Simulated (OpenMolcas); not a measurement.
# GeH3Br (SMILES [GeH3][Br]): SOGGA11/ANO-RCC-VDZP (DKH4)

What is the vertical ionisation energy of GeH3Br at SOGGA11/ANO-RCC-VDZP (DKH4)? 

The calculation is run with OpenMolcas 26.06.

**Experimental background.**

The values concern the free molecule in the gas phase, which has $C_{3v}$ symmetry and therefore three $a_1$ and three doubly degenerate $e$ fundamentals. A reference work on vibrational spectroscopy gives all six. The Ge–H stretches are at $2116\ \mathrm{cm^{-1}}$ ($\nu_1$, $a_1$) and $2127.0\ \mathrm{cm^{-1}}$ ($\nu_4$, $e$) [1]. The GeH$_3$ deformations follow at $833\ \mathrm{cm^{-1}}$ ($\nu_2$, $a_1$) and $871.4\ \mathrm{cm^{-1}}$ ($\nu_5$, $e$), and the GeH$_3$ rock at $578.1\ \mathrm{cm^{-1}}$ ($\nu_6$, $e$) [1]. The Ge–Br stretch is the lowest, at $305\ \mathrm{cm^{-1}}$ ($\nu_3$, $a_1$) [1]. These are observed fundamentals, not harmonic wavenumbers. The difference matters most for the two Ge–H stretches, where anharmonicity places the fundamental below the harmonic value by some tens of $\mathrm{cm^{-1}}$, more than the separation between the two modes.

For the Ge–Br bond length, one reference work gives $2.297\ \mathrm{Å}$ [2], and another gives $2.299\ \mathrm{Å}$, from microwave and infrared spectroscopy [3]. The two compiled values differ by only $0.002\ \mathrm{Å}$. They serve to check a calculated bond length to about a hundredth of an ångström, but not to decide between methods whose results differ by a few thousandths.

Sources

[1] a printed reference work, on vibrational frequencies of small polyatomic molecules
[2] a printed reference work, on bond lengths, covalent radii and electronegativity differences
[3] a printed reference work, on gas-phase molecular structures, bond lengths and angles

This is context; the session makes no direct comparison.

## (1) The structure to begin with

GeH3Br has 5 atoms, charge 0, and is taken as a singlet. SMILES: `[GeH3][Br]`. The shape comes from GFN2-xTB, which is rough for such elements, and wasn't checked as a minimum.

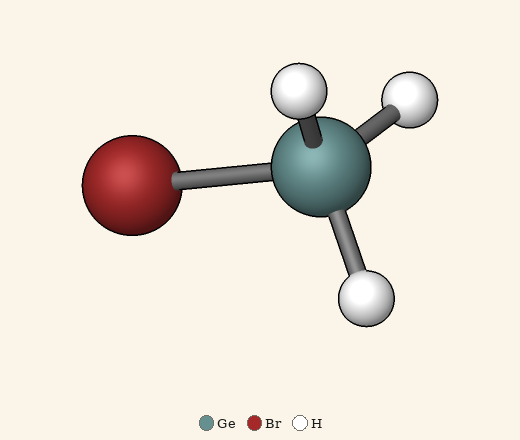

The structure, seen from a chosen angle (germanium teal, bromine red, hydrogen white).

## (2) A single-point energy at SOGGA11/ANO-RCC-VDZP (DKH4)

coord.xyz reads:

```xyz
5

Ge     0.135010     0.013270    -0.125310
Br    -1.515240    -0.149270     1.407440
H      0.126030     1.420170    -0.641380
H     -0.167870    -0.973790    -1.211440
H      1.422080    -0.310370     0.570690
```

job.input reads:

```
&GATEWAY
  COORD
  coord.xyz
  BASIS
  ANO-RCC-VDZP
  GROUP
  NoSym

&SEWARD
  RELATIVISTIC
  R04O02
  EXPERT

&SCF
  KSDFT
  2
  1.0 GGA_X_SOGGA11
  1.0 GGA_C_SOGGA11
  PRORBITALS
  1 1
```

Command:

```sh
export MOLCAS_MEM=1860
pymolcas job.input > job.log
```

Standard output:

```text
--- Start Module: gateway ---
[...]
--- Stop Module: gateway /rc=_RC_ALL_IS_WELL_ ---
--- Start Module: seward ---
[...]
 ###    WARNING:  EXPERT option is ON!                                       ###
 ###############################################################################
               SEWARD will generate:
[...]
      Basis functions           69
--- Stop Module: seward /rc=_RC_ALL_IS_WELL_ ---
[...]
--- Start Module: scf ---
[...]
       Convergence after  11 Iterations
[...]
::    Total KS-DFT energy                           -4707.1987311408
[...]
      Total spin, S                                     0.0000000000
[...]
      Total electronic charge=   70.000000
      Total            charge=   -0.000000
[...]
      Dipole Moment (debye):
      Origin of the operator (angstrom)=   -0.6943   -0.0684    0.6449
                   X=  1.4512E+00               Y=  1.4842E-01               Z= -1.3458E+00           Total=  1.9847E+00
      Quadrupole Moment (debye*angstrom):
[...]
--- Stop Module: scf /rc=_RC_ALL_IS_WELL_ ---
[...]
```

Run time: 14 s. Hardware: 1 thread of Intel Xeon Platinum 8488C (Sapphire Rapids), shared host; peak memory 0.42 GiB.

## (3) The doublet cation, same level

coord.xyz is that of step 2.

job.input reads:

```
* BrGeH3 Kohn-Sham DFT

&GATEWAY
 Coord = coord.xyz
 Basis = ANO-RCC-VDZP
 Group = NoSym

&SEWARD
 Relativistic = R04O02
 Expert

&SCF
 UHF
 Charge = 1
 Spin = 2
 KSDFT = 2
 1.0 GGA_X_SOGGA11
 1.0 GGA_C_SOGGA11
 PrOrbitals = 1 1
```

Command:

```sh
export MOLCAS_MEM=1860
pymolcas job.input > job.log
```

Standard output:

```text
--- Start Module: gateway ---
[...]
--- Stop Module: gateway /rc=_RC_ALL_IS_WELL_ ---
--- Start Module: seward ---
[...]
 ###    WARNING:  EXPERT option is ON!                                       ###
 ###############################################################################
               SEWARD will generate:
[...]
      Basis functions           69
--- Stop Module: seward /rc=_RC_ALL_IS_WELL_ ---
[...]
--- Start Module: scf ---
[...]
       Convergence after  41 Iterations
[...]
::    Total KS-DFT energy                           -4706.8092178074
[...]
      Total spin, S                                     0.5008107154
[...]
      Total electronic charge=   69.000000
      Total            charge=    1.000000
[...]
      Dipole Moment (debye):
      Origin of the operator (angstrom)=   -0.6943   -0.0684    0.6449
                   X=  2.2324E+00               Y= -1.5938E-01               Z= -4.0731E-01           Total=  2.2749E+00
      Center of Charge (angstrom)
[...]
--- Stop Module: scf /rc=_RC_ALL_IS_WELL_ ---
[...]
```

Run time: 29 s. Hardware: 1 thread of Intel Xeon Platinum 8488C (Sapphire Rapids), shared host; peak memory 0.42 GiB.

## (4) Summary of results

At SOGGA11/ANO-RCC-VDZP (DKH4):

```
                                          quantity           value
                      singlet GeH3Br: total energy  -4707.19873 Eh
                     singlet GeH3Br: dipole moment          1.98 D
                       singlet GeH3Br: HOMO energy        -7.08 eV
                       singlet GeH3Br: LUMO energy        -1.24 eV
                     singlet GeH3Br: HOMO–LUMO gap         5.84 eV
                      doublet cation: total energy  -4706.80922 Eh
doublet cation: HOMO energy (highest over α and β)       -13.95 eV
 doublet cation: LUMO energy (lowest over α and β)       -13.75 eV
                              doublet cation: ⟨S²⟩           0.752
vertical ionisation energy (to the doublet cation)       10.599 eV
```

What this shows: The vertical ionisation energy comes to 10.60 eV (1023 kJ/mol). The negative HOMO energy of the first species, 7.08 eV, lies 3.52 eV below that difference.
